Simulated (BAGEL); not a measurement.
# SiH3Br (SMILES [SiH3]Br): HF/6-31G(d) (density fitting with cc-pvqz-jkfit, spherical functions)

Aim: the vertical ionisation energy of SiH3Br at HF/6-31G* (density fitting with cc-pvqz-jkfit, spherical functions), from 2 runs. 

The results are computed with BAGEL 1.2.2.

12 further runs of the same task are left out: 6 that didn't finish, 6 set aside as unsound or not needed. Runs told in other sessions of the task aren't counted.

**What is known from experiment.**

All values here refer to gaseous SiH₃Br and are taken from reference compilations.

Microwave spectroscopy gives the Si–Br bond length. One compilation lists 2.210 Å [4]; another lists 2.209 Å [3], an old value that is labelled as an equilibrium length but is probably an effective one. An effective length includes zero-point motion and would normally exceed the minimum-energy distance by a few thousandths of an ångström, more than the difference between the two entries.

Four of the molecule's six fundamentals, all from vibrational spectroscopy, are given here. The two Si–H stretches nearly coincide, with the symmetric ν₁ (a₁) at 2200 cm⁻¹ and the degenerate ν₄ (e) at 2196 cm⁻¹ [2]. The symmetric SiH₃ deformation ν₂ (a₁) lies at 930 cm⁻¹, and the Si–Br stretch ν₃ (a₁) at 430 cm⁻¹ [2]. These are observed transitions, not harmonic frequencies. Anharmonicity matters most for the Si–H stretches, whose harmonic wavenumbers lie higher by roughly 80 cm⁻¹, far more than the separation of ν₁ and ν₄.

Gas-phase measurement of the electric dipole moment gives a total of 1.33 ± 0.03 D [1].

Photoelectron spectroscopy of the gas gives a Si 2p binding energy of 108.0 eV [5], quoted as one energy for the 2p level as a whole.

Sources

[1] a printed reference work, on gas-phase electric dipole moments of inorganic molecules
[2] a printed reference work, on vibrational frequencies of small polyatomic molecules
[3] a printed reference work, on microwave rotational spectra and molecular bond lengths
[4] a printed reference work, on gas-phase molecular structures of inorganic molecules
[5] a printed reference work, on core-level binding energies from photoelectron spectroscopy

This is context; the session makes no direct comparison.

### 1 The structure to begin with

The species is SiH3Br (5 atoms), meant as a singlet with charge 0. As SMILES, `[SiH3]Br`. Geometry: relaxed at PBE0-D4/def2-TZVP.

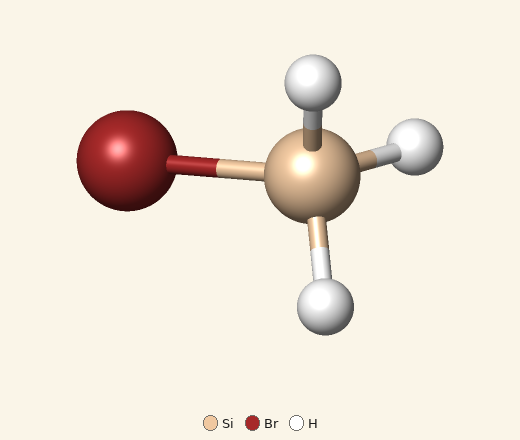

The structure, seen from a chosen angle (silicon light orange, bromine red, hydrogen white).

### 2 A single-point energy at HF/6-31G(d) (density fitting with cc-pvqz-jkfit, spherical functions)

input.json

```json
{ "bagel": [

{
  "title": "molecule",
  "basis": "6-31gs.json",
  "df_basis": "cc-pvqz-jkfit",
  "angstrom": true,
  "geometry": [
    { "atom": "Si", "xyz": [      -0.147420,       0.056100,      -0.043220 ] },
    { "atom": "Br", "xyz": [       1.853020,      -0.705130,       0.543250 ] },
    { "atom": "H", "xyz": [      -1.064550,      -0.105170,       1.107850 ] },
    { "atom": "H", "xyz": [      -0.625550,      -0.731350,      -1.202270 ] },
    { "atom": "H", "xyz": [      -0.015510,       1.485560,      -0.405610 ] }
  ]
},

{ "title": "hf" },

{ "title": "print", "file": "orbitals.molden", "orbitals": true }

]}
```

The basis set 6-31G* is read from a file made from the Basis Set Exchange's data (not shown).

Run with:

```bash
$ BAGEL_NUM_THREADS=1 BAGEL input.json > input.out
```

What it wrote:

```text
* using 1 threads per process

  ===============================================================
  ===============================================================

  *** Geometry ***

  { "atom" : "Si", "xyz" : [     -0.278583,      0.106014,     -0.081674 ] },
  { "atom" : "Br", "xyz" : [      3.501700,     -1.332503,      1.026594 ] },
  { "atom" : "H", "xyz" : [     -2.011708,     -0.198742,      2.093533 ] },
  { "atom" : "H", "xyz" : [     -1.182118,     -1.382051,     -2.271961 ] },
  { "atom" : "H", "xyz" : [     -0.029310,      2.807302,     -0.766492 ] },

  Number of auxiliary basis functions:      519

  Since a DF basis is specified, we compute 2- and 3-index integrals:
    o Being stored without compression. Storage requirement is 0.013 GB

  Number of basis functions:       56
  Number of electrons      :       52

    * METHOD: MOLECULE                             0.23

  *** RHF ***

  === Nuclear Repulsion ===
   150.8302341355

      * DIIS with orbital gradients will be used.

  === RHF iteration (6-31gs.json) ===
      0      -2862.75835461          0.00969010           0.06
      1      -2862.79547971          0.00391740           0.05
      2      -2862.79995116          0.00114677           0.05
      3      -2862.80036973          0.00021443           0.05
      4      -2862.80038763          0.00004055           0.05
      5      -2862.80038862          0.00001110           0.05
      6      -2862.80038869          0.00000291           0.05
      7      -2862.80038870          0.00000086           0.05
      8      -2862.80038870          0.00000015           0.05
      9      -2862.80038870          0.00000004           0.05
     10      -2862.80038870          0.00000001           0.05
    * SCF iteration converged.

    * Permanent dipole moment:
           (    0.684503,    -0.260477,     0.200681) a.u.

    * METHOD: HF                                   0.74

    * METHOD: PRINT                                0.01

  ===============================================================
```

It took 1.1 s on 1 thread of Arm Neoverse V2, shared host; peak memory 0.14 GiB.

### 3 The doublet cation

job.json

```json
{ "bagel": [

{
  "title": "molecule",
  "basis": "6-31gs.json",
  "df_basis": "cc-pvqz-jkfit",
  "angstrom": true,
  "geometry": [
    { "atom": "Si", "xyz": [      -0.147420,       0.056100,      -0.043220 ] },
    { "atom": "Br", "xyz": [       1.853020,      -0.705130,       0.543250 ] },
    { "atom": "H", "xyz": [      -1.064550,      -0.105170,       1.107850 ] },
    { "atom": "H", "xyz": [      -0.625550,      -0.731350,      -1.202270 ] },
    { "atom": "H", "xyz": [      -0.015510,       1.485560,      -0.405610 ] }
  ]
},

{ "title": "uhf", "charge": 1, "nopen": 1 },

{ "title": "print", "file": "orbitals.molden", "orbitals": true }

]}
```

The basis set 6-31G* is read from a file made from the Basis Set Exchange's data (not shown).

Run with:

```bash
$ BAGEL_NUM_THREADS=1 BAGEL job.json > job.out
```

What it wrote:

```text
* using 1 threads per process

  ===============================================================
  ===============================================================

  *** Geometry ***

  { "atom" : "Si", "xyz" : [     -0.278583,      0.106014,     -0.081674 ] },
  { "atom" : "Br", "xyz" : [      3.501700,     -1.332503,      1.026594 ] },
  { "atom" : "H", "xyz" : [     -2.011708,     -0.198742,      2.093533 ] },
  { "atom" : "H", "xyz" : [     -1.182118,     -1.382051,     -2.271961 ] },
  { "atom" : "H", "xyz" : [     -0.029310,      2.807302,     -0.766492 ] },

  Number of auxiliary basis functions:      519

  Since a DF basis is specified, we compute 2- and 3-index integrals:
    o Being stored without compression. Storage requirement is 0.013 GB

  Number of basis functions:       56
  Number of electrons      :       52

    * METHOD: MOLECULE                             0.22

  *** Open-shell HF ***

  === Nuclear Repulsion ===
   150.8302341355

      * DIIS with orbital gradients will be used.

  === UHF iteration (6-31gs.json) ===
      0      -2862.30243216          0.02359260           0.10
      1      -2862.38633836          0.01127909           0.10
      2      -2862.40879161          0.00624033           0.10
      3      -2862.41688064          0.00333106           0.10
      4      -2862.42423950          0.00199927           0.10
      5      -2862.42755809          0.00072430           0.10
      6      -2862.42782631          0.00031942           0.10
      7      -2862.42797842          0.00011873           0.10
      8      -2862.42801496          0.00004857           0.10
      9      -2862.42804028          0.00002978           0.10
     10      -2862.42804702          0.00001837           0.10
     11      -2862.42804684          0.00001113           0.10
     12      -2862.42804741          0.00000581           0.10
     13      -2862.42804777          0.00000239           0.10
     14      -2862.42804780          0.00000077           0.10
     15      -2862.42804780          0.00000028           0.10
     16      -2862.42804780          0.00000011           0.10
     17      -2862.42804780          0.00000006           0.10
     18      -2862.42804780          0.00000004           0.10
     19      -2862.42804780          0.00000002           0.10
     20      -2862.42804780          0.00000002           0.10
     21      -2862.42804780          0.00000001           0.10
    * SCF iteration converged.

    * S^2 (UHF) is 0.7582

    * Permanent dipole moment:
           (    0.401290,    -0.139463,     0.075551) a.u.

    * METHOD: UHF                                  2.33

    * METHOD: PRINT                                0.01

  ===============================================================
```

Wall time 2.7 s (1 thread of Arm Neoverse V2, shared host); peak memory 0.14 GiB.

### 4 Outcome

At HF/6-31G* (density fitting with cc-pvqz-jkfit, spherical functions):

| quantity | value |
| --- | --- |
| singlet SiH3Br: total energy | -2862.80039 Eh |
| singlet SiH3Br: dipole moment | 1.93 D |
| singlet SiH3Br: HOMO energy | -11.36 eV |
| singlet SiH3Br: LUMO energy | 2.86 eV |
| singlet SiH3Br: HOMO–LUMO gap | 14.21 eV |
| doublet cation: total energy | -2862.42805 Eh |
| doublet cation: ⟨S²⟩ | 0.758 |
| vertical ionisation energy (to the doublet cation) | 10.132 eV |

In words: Removing an electron at fixed nuclei costs 10.13 eV (978 kJ/mol). The negative HOMO energy of the first species, 11.36 eV, lies 1.23 eV above that difference.
